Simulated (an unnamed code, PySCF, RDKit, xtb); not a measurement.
# CS2: from the formula to a structure, part 2 of 2

Task: start from the formula CS2, draw up candidate structures, narrow them down in stages, and characterise the one that lies lowest at 298.15 K.

xtb, the unnamed code and PySCF; isolated molecules. Earlier steps stand in the parts before.

### 14 Frequencies after a tight-binding relaxation (GFN2-xTB)

start.xyz

```xyz
3
c466a
C      0.000000     0.000000     0.000000
S      0.000000     0.000000     1.555914
S      0.000000     0.000000    -1.555914
```

Started as:

```
xtb start.xyz --gfn 2 --ohess tight
```

Standard output, shortened:

```text
* xtb version 6.7.1
[...]
          :  # basis functions                  24          :
[...]
          :  # electrons                        16          :
[...]
          :  Hamiltonian                  GFN2-xTB          :
[...]
          :  net charge                          0          :
          :  unpaired electrons                  0          :
[...]
   *** convergence criteria satisfied after 9 iterations ***
[...]
   *** GEOMETRY OPTIMIZATION CONVERGED AFTER 4 ITERATIONS ***
[...]
   *** convergence criteria satisfied after 3 iterations ***
[...]
         ::                     SUMMARY                     ::
         :::::::::::::::::::::::::::::::::::::::::::::::::::::
         :: total energy              -8.610842171672 Eh    ::
         :: gradient norm              0.000030546466 Eh/a0 ::
         :: HOMO-LUMO gap              3.238444156061 eV    ::
         ::.................................................::
         :: SCC energy                -8.701272930300 Eh    ::
         :: -> isotropic ES            0.002019337554 Eh    ::
         :: -> anisotropic ES          0.000304260251 Eh    ::
         :: -> anisotropic XC          0.001509565390 Eh    ::
         :: -> dispersion             -0.001939914972 Eh    ::
         :: repulsion energy           0.090430758627 Eh    ::
         :: add. restraining           0.000000000000 Eh    ::
         :: total charge               0.000000000000 e     ::
         :::::::::::::::::::::::::::::::::::::::::::::::::::::
[...]
         8        2.0000           -0.4196930             -11.4204 (HOMO)
         9                         -0.3006825              -8.1820 (LUMO)
[...]
     #   Z          covCN         q      C6AA      α(0)
     1   6          1.953     0.107    28.420     8.609
     2  16          1.044    -0.054   141.397    20.111
     3  16          1.044    -0.054   141.397    20.111
[...]
molecular dipole:
                 x           y           z       tot (Debye)
 q only:        0.000       0.000       0.000
   full:        0.000       0.000       0.000       0.000
molecular quadrupole (traceless):
[...]
          | TOTAL ENERGY               -8.610842171675 Eh   |
          | TOTAL ENTHALPY             -8.599849011289 Eh   |
          | TOTAL FREE ENERGY          -8.627219255332 Eh   |
          | GRADIENT NORM               0.000030508184 Eh/α |
[...]
```

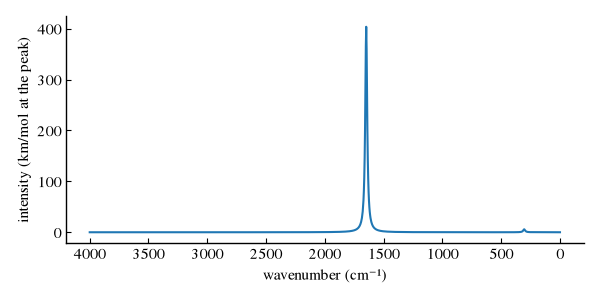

Harmonic infrared spectrum, unscaled, lines broadened by 10 cm⁻¹.

### 15 Electronic excitations (TD-B3LYP/def2-SVPD)

An in-house driver calls PySCF's response routines at TD-B3LYP/def2-SVPD; it has no typed input.

Standard output:

```text
coarse grid: 4336 points
cycle   1  E = -834.1707307525  dE =  3.914e-01  |g| = 1.548e-01  |ddm| = 2.439e+00
cycle   2  E = -834.1502828392  dE =  2.045e-02  |g| = 3.251e-01  |ddm| = 4.299e-01
cycle   3  E = -834.1772923365  dE = -2.701e-02  |g| = 2.768e-02  |ddm| = 3.020e-01
cycle   4  E = -834.1775216740  dE = -2.293e-04  |g| = 8.340e-03  |ddm| = 4.061e-02
cycle   5  E = -834.1775424016  dE = -2.073e-05  |g| = 4.434e-04  |ddm| = 1.000e-02
cycle   6  E = -834.1775424538  dE = -5.216e-08  |g| = 9.243e-05  |ddm| = 1.291e-03
final grid: 34704 points
cycle   7  E = -834.2549662904  dE = -2.443e-06  |g| = 1.523e-03  |ddm| = 1.980e-02
cycle   8  E = -834.2549638180  dE =  2.472e-06  |g| = 3.389e-03  |ddm| = 4.335e-03
cycle   9  E = -834.2549668729  dE = -3.055e-06  |g| = 1.691e-04  |ddm| = 3.101e-03
cycle  10  E = -834.2549668819  dE = -8.975e-09  |g| = 8.198e-06  |ddm| = 2.106e-04
cycle  11  E = -834.2549668819  dE = -2.160e-11  |g| = 2.407e-06  |ddm| = 2.294e-05
converged SCF energy = -834.2549668819

Static polarisability (au): isotropic 54.977, principal 36.518 36.518 91.895

Singlet excitations
state   eV       nm        f      main configurations
  1   3.9509    313.8   0.00000   H->L 0.49, H-1->L+1 0.49
  2   4.2101    294.5   0.00000   H-1->L+1 0.50, H->L 0.50
  3   4.2101    294.5   0.00000   H->L+1 0.50, H-1->L 0.50
  4   6.6413    186.7   1.03317   H-1->L 0.40, H->L+1 0.40
  5   6.8367    181.4   0.00000   H-1->L+2 0.68, H->L+2 0.32
  6   6.8367    181.4   0.00000   H->L+2 0.68, H-1->L+2 0.32
  7   6.8660    180.6   0.00000   H-3->L+1 0.47, H-2->L 0.47
  8   7.1047    174.5   0.00000   H-2->L 0.47, H-3->L+1 0.47

Triplet excitations (Tamm-Dancoff, eV): 3.3375 3.5868 3.5868
```

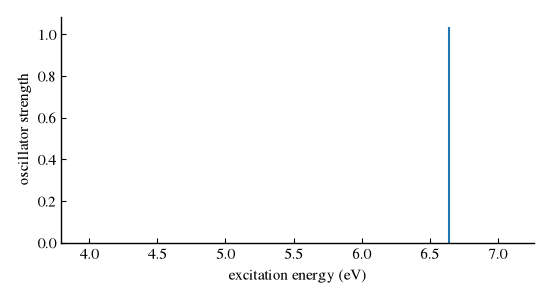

Vertical excitations as sticks.

The roots found:

| excited state | energy (eV) | strength |
| --- | --- | --- |
| 1 | 3.951 | 0.0000 |
| 2 | 4.210 | 0.0000 |
| 3 | 4.210 | 0.0000 |
| 4 | 6.641 | 1.0332 |
| 5 | 6.837 | 0.0000 |
| 6 | 6.837 | 0.0000 |
| 7 | 6.866 | 0.0000 |
| 8 | 7.105 | 0.0000 |

### 16 NMR shieldings (GIAO PBE0/pcSseg-1)

An in-house driver calls PySCF's response routines at GIAO PBE0/pcSseg-1; it has no typed input.

Standard output:

```text
coarse grid: 4336 points
cycle   1  E = -834.0922614416  dE =  4.167e-01  |g| = 1.942e-01  |ddm| = 2.100e+00
cycle   2  E = -834.0625553382  dE =  2.971e-02  |g| = 4.009e-01  |ddm| = 4.314e-01
cycle   3  E = -834.1025852438  dE = -4.003e-02  |g| = 1.782e-02  |ddm| = 2.757e-01
cycle   4  E = -834.1026556266  dE = -7.038e-05  |g| = 7.342e-03  |ddm| = 3.860e-02
cycle   5  E = -834.1026704157  dE = -1.479e-05  |g| = 9.413e-04  |ddm| = 7.968e-03
cycle   6  E = -834.1026705249  dE = -1.092e-07  |g| = 6.059e-05  |ddm| = 1.245e-03
final grid: 34704 points
cycle   7  E = -834.1243899347  dE =  1.028e-06  |g| = 7.804e-03  |ddm| = 1.549e-02
cycle   8  E = -834.1243443510  dE =  4.558e-05  |g| = 1.541e-02  |ddm| = 1.656e-02
cycle   9  E = -834.1244040123  dE = -5.966e-05  |g| = 1.081e-03  |ddm| = 1.164e-02
cycle  10  E = -834.1244043102  dE = -2.979e-07  |g| = 4.156e-05  |ddm| = 1.062e-03
cycle  11  E = -834.1244043106  dE = -4.252e-10  |g| = 4.332e-06  |ddm| = 5.017e-05
converged SCF energy = -834.1244043106

GIAO shielding tensors (ppm)
atom      isotropic    diamagn.    paramagn.     s11        s22        s33       span
  0 C      -23.335     269.362    -292.697   -180.829   -180.829    291.654    472.483
  1 S      495.643    1056.528    -560.885    212.510    212.511   1061.908    849.398
  2 S      495.643    1056.528    -560.885    212.510    212.511   1061.908    849.398
```

Isotropic shieldings, averaged over atoms that the bond graph makes equivalent (absolute, not shifts):

| atoms | shielding (ppm) |
| --- | --- |
| C1 | -23.3 |
| S2, S3 | 495.6 |

### 17 The cation at the same geometry (PBE0/def2-TZVPD)

input.yaml

```yaml
crystal:
  periodic: [false, false, false]
  atoms:
    - {symbol: C, position_ang: [0.000000, 0.000000, 0.000000]}
    - {symbol: S, position_ang: [0.000000, 0.000000, 1.555914]}
    - {symbol: S, position_ang: [0.000000, 0.000000, -1.555914]}
basis:
  gaussian:
    orbitals: def2-TZVPD
total_charge: 1
magnetization:
  spin_polarized: true
  initial_magnetization: 1
hamiltonian:
  xc: {name: PBE0}
```

Started as:

```
dft run input.yaml --threads 1 --pin off --max-ram 2610MiB --events-out events.jsonl --progress --plain --runs-dir runs
```

Standard output:

```text
Warning: RAYON_NUM_THREADS=1 ignored (pool sized by the plan → 1); use --threads N
[... 2 set-up lines as earlier in the session ...]
  parameter a = 0.25
  parameter kappa = 0.804
  parameter beta = 0.06672455060314922
  exchange = (1 - a)*pbe_x(kappa = kappa, mu = beta*pi^2/3) + a*exact_x
  correlation = pbe_c(beta = beta)
804 factors; their error is unknown
mean field evaluation 1: about -22681.3303 eV, gradient 4.3e1 eV
mean field evaluation 2: about -22661.7317 eV, gradient 6.8e1 eV
mean field evaluation 4: about -22689.7802 eV, gradient 1.8e0 eV
mean field evaluation 8: about -22689.7977 eV, gradient 5.3e-2 eV
mean field evaluation 16: about -22689.8591 eV, gradient 3.1e-5 eV
mean field -22689.85908069 eV, -833.8369414763 hartree, gradient 3.1e-5 eV, S^2 0.795308; 0 other end points of the search recorded, 0 dependent functions left out
reference -22689.85910431 eV, -833.8369423446 hartree; 19, 18 occupied and 110, 111 virtual orbitals, 804 factors
Total energy: -22689.85910431 eV, -833.8369423446 hartree
```

Run time: 5.1 s. Hardware: 1 thread of Arm Neoverse V2, shared host.

Difference from the parent: 10.05 eV.

### 18 The anion at the same geometry (PBE0/def2-TZVPD)

input.yaml

```yaml
basis:
  gaussian: {orbitals: def2-TZVPD}
crystal:
  periodic: [false, false, false]
  atoms:
    - symbol: C
      position_ang: [0.000000, 0.000000, 0.000000]
    - symbol: S
      position_ang: [0.000000, 0.000000, 1.555914]
    - symbol: S
      position_ang: [0.000000, 0.000000, -1.555914]
total_charge: -1
magnetization: {spin_polarized: true, initial_magnetization: 1}
hamiltonian: {xc: pbe0}
scf: {lower_state_search: off}
```

Started as:

```
dft run input.yaml --threads 1 --pin off --max-ram 2610MiB --events-out events.jsonl --progress --plain --runs-dir runs
```

Standard output, shortened:

```text
Warning: RAYON_NUM_THREADS=1 ignored (pool sized by the plan → 1); use --threads N
[... 2 set-up lines as earlier in the session ...]
[...]
804 factors; their error is unknown
[...]
mean field -22700.06524612 eV, -834.2120111381 hartree, gradient 4.3e-6 eV, S^2 0.756852; 0 other end points of the search recorded, 0 dependent functions left out
reference -22700.06527717 eV, -834.2120122791 hartree; 20, 19 occupied and 109, 110 virtual orbitals, 804 factors
Total energy: -22700.06527717 eV, -834.2120122791 hartree
Checks for a lower state left out: stability, starts, cluster_reference, orbital_swaps, neighbouring_geometries, increment
```

Run time: 3.6 s. Hardware: 1 thread of Arm Neoverse V2, shared host.

Parent less the species with the added electron: 0.15 eV.

### 19 The triplet at the same geometry (PBE0/def2-TZVPD)

input.yaml

```yaml
crystal:
  periodic: [false, false, false]
  atoms:
    - {symbol: C, position_ang: [0.000000, 0.000000, 0.000000]}
    - {symbol: S, position_ang: [0.000000, 0.000000, 1.555914]}
    - {symbol: S, position_ang: [0.000000, 0.000000, -1.555914]}
basis:
  gaussian:
    orbitals: def2-TZVPD
magnetization:
  spin_polarized: true
  initial_magnetization: 2
hamiltonian:
  xc: pbe0
```

Started as:

```
dft run input.yaml --threads 1 --pin off --max-ram 2610MiB --events-out events.jsonl --progress --plain --runs-dir runs
```

Standard output, shortened:

```text
Warning: RAYON_NUM_THREADS=1 ignored (pool sized by the plan → 1); use --threads N
[... 7 set-up lines as earlier in the session ...]
804 factors; their error is unknown
mean field evaluation 1: about -22692.1808 eV, gradient 2.9e1 eV
mean field evaluation 2: about -22683.9839 eV, gradient 4.7e1 eV
mean field evaluation 4: about -22696.1926 eV, gradient 1.0e0 eV
mean field evaluation 8: about -22696.2605 eV, gradient 3.8e-2 eV
mean field evaluation 16: about -22696.4087 eV, gradient 1.0e0 eV
mean field evaluation 32: about -22696.3612 eV, gradient 4.9e0 eV
mean field -22696.62688937 eV, -834.0856538580 hartree, gradient 1.6e-5 eV, S^2 2.009737; 4 other end points of the search recorded, 0 dependent functions left out
reference -22696.62693793 eV, -834.0856556425 hartree; 20, 18 occupied and 109, 111 virtual orbitals, 804 factors
Total energy: -22696.62693793 eV, -834.0856556425 hartree
```

It took 17 s on 1 thread of Arm Neoverse V2, shared host.

It lies 3.29 eV above the singlet.

### 20 Stability of the closed-shell solution (PBE0/def2-SVP)

job.py

```python
# S=C=S
from pyscf import gto, dft

molecule = gto.Mole()
molecule.atom = '''
C    0.000000   0.000000   0.000000
S    0.000000   0.000000   1.555914
S    0.000000   0.000000  -1.555914
'''
molecule.charge = 0
molecule.max_memory = 1860
molecule.basis = 'def2-svp'
molecule.spin = 0
molecule.verbose = 3
molecule.build()

mf = dft.RKS(molecule)
mf.xc = 'pbe0'
mf = mf.density_fit(auxbasis='def2-universal-jkfit')
mf.grids.level = 3
mf.max_cycle = 100
mf.kernel()
if not mf.converged:
    mf = mf.newton().run(mf.mo_coeff, mf.mo_occ)

e_final = mf.e_tot
print(f'total energy: {e_final:.8f} hartree')
mo_i, mo_e, stable_i, stable_e = mf.stability(internal=True, external=True, return_status=True)
print('stable: internal', stable_i, 'external', stable_e)
```

Started as:

```
OMP_NUM_THREADS=1 python job.py
```

Standard output:

```text
converged SCF energy = -833.888006471861
total energy: -833.88800647 hartree
<class 'pyscf.df.df_jk.DFRKS'> wavefunction is stable in the internal stability analysis
<class 'pyscf.df.df_jk.DFRKS'> wavefunction is stable in the real -> complex stability analysis
<class 'pyscf.df.df_jk.DFRKS'> wavefunction is stable in the RHF/RKS -> UHF/UKS stability analysis
stable: internal True external True
```

### 21 What came out

This closing draws on all 2 parts.

| quantity | value |
| --- | --- |
| lowest structure found | S=C=S, singlet, D∞h |
| next finalist | S=C=S, triplet, 61.4 kcal/mol higher in G |
| share at equilibrium, among the finalists | 100.0 % |
| funnel | 3 starts, 2 minima at GFN2-xTB, 4 screening runs, 3 relaxed, 3 ranked |
| harmonic wavenumbers, lowest and highest (PBE0-D3(BJ)/def2-SVP) | 410 and 1622 cm⁻¹ |
| rotational constants, same geometry | 0.1086 cm⁻¹ |
| dipole moment (PBE0/def2-TZVPD) | 0.00 D |
| HOMO energy (PBE0/def2-TZVPD) | -7.86 eV |
| LUMO energy (PBE0/def2-TZVPD) | -2.08 eV |
| HOMO–LUMO gap (PBE0/def2-TZVPD) | 5.78 eV |
| lowest excitation (TD-B3LYP/def2-SVPD) | 3.95 eV (f = 0.000) |
| lowest triplet excitation, same level, Tamm-Dancoff | 3.34 eV |
| vertical ionisation energy | 10.05 eV |
| vertical electron affinity | 0.15 eV |
| vertical triplet less singlet | +3.29 eV |

**Reading.** `S=C=S` comes out lowest. The margin of 61.4 kcal/mol over the next finalist is beyond the usual error of the last level; it says nothing of structures that weren't ranked. r2SCAN-D4/def2-SVP, PBE0-D3(BJ)/def2-SVP, HF/def2-TZVPP and MP2/def2-TZVPP already put its bonding pattern lowest among the structures in one piece. A large T1 diagnostic among the finalists warns that one reference determinant may not suffice. It concerns: the finalist [C]1[S][S]1 ‡ (singlet). A measured ionisation energy is 10.0685 eV (a printed reference work, data compilation). The calculated vertical ionisation energy of 10.05 eV is off by -0.01 eV. 2 values of this kind are on record (10.0685 to 10.1 eV); this one was taken as the lowest. Unless marked vertical, the measured value is likely adiabatic, which lies below the vertical one, so the like-for-like miss differs. The search is not exhaustive (a finite list of starts, one conformer a finalist), so a lower isomer can't be ruled out.

‡ marks the bonded skeleton alone, with all bonds drawn single: no Lewis structure was assigned that passes a check against the bond lengths.
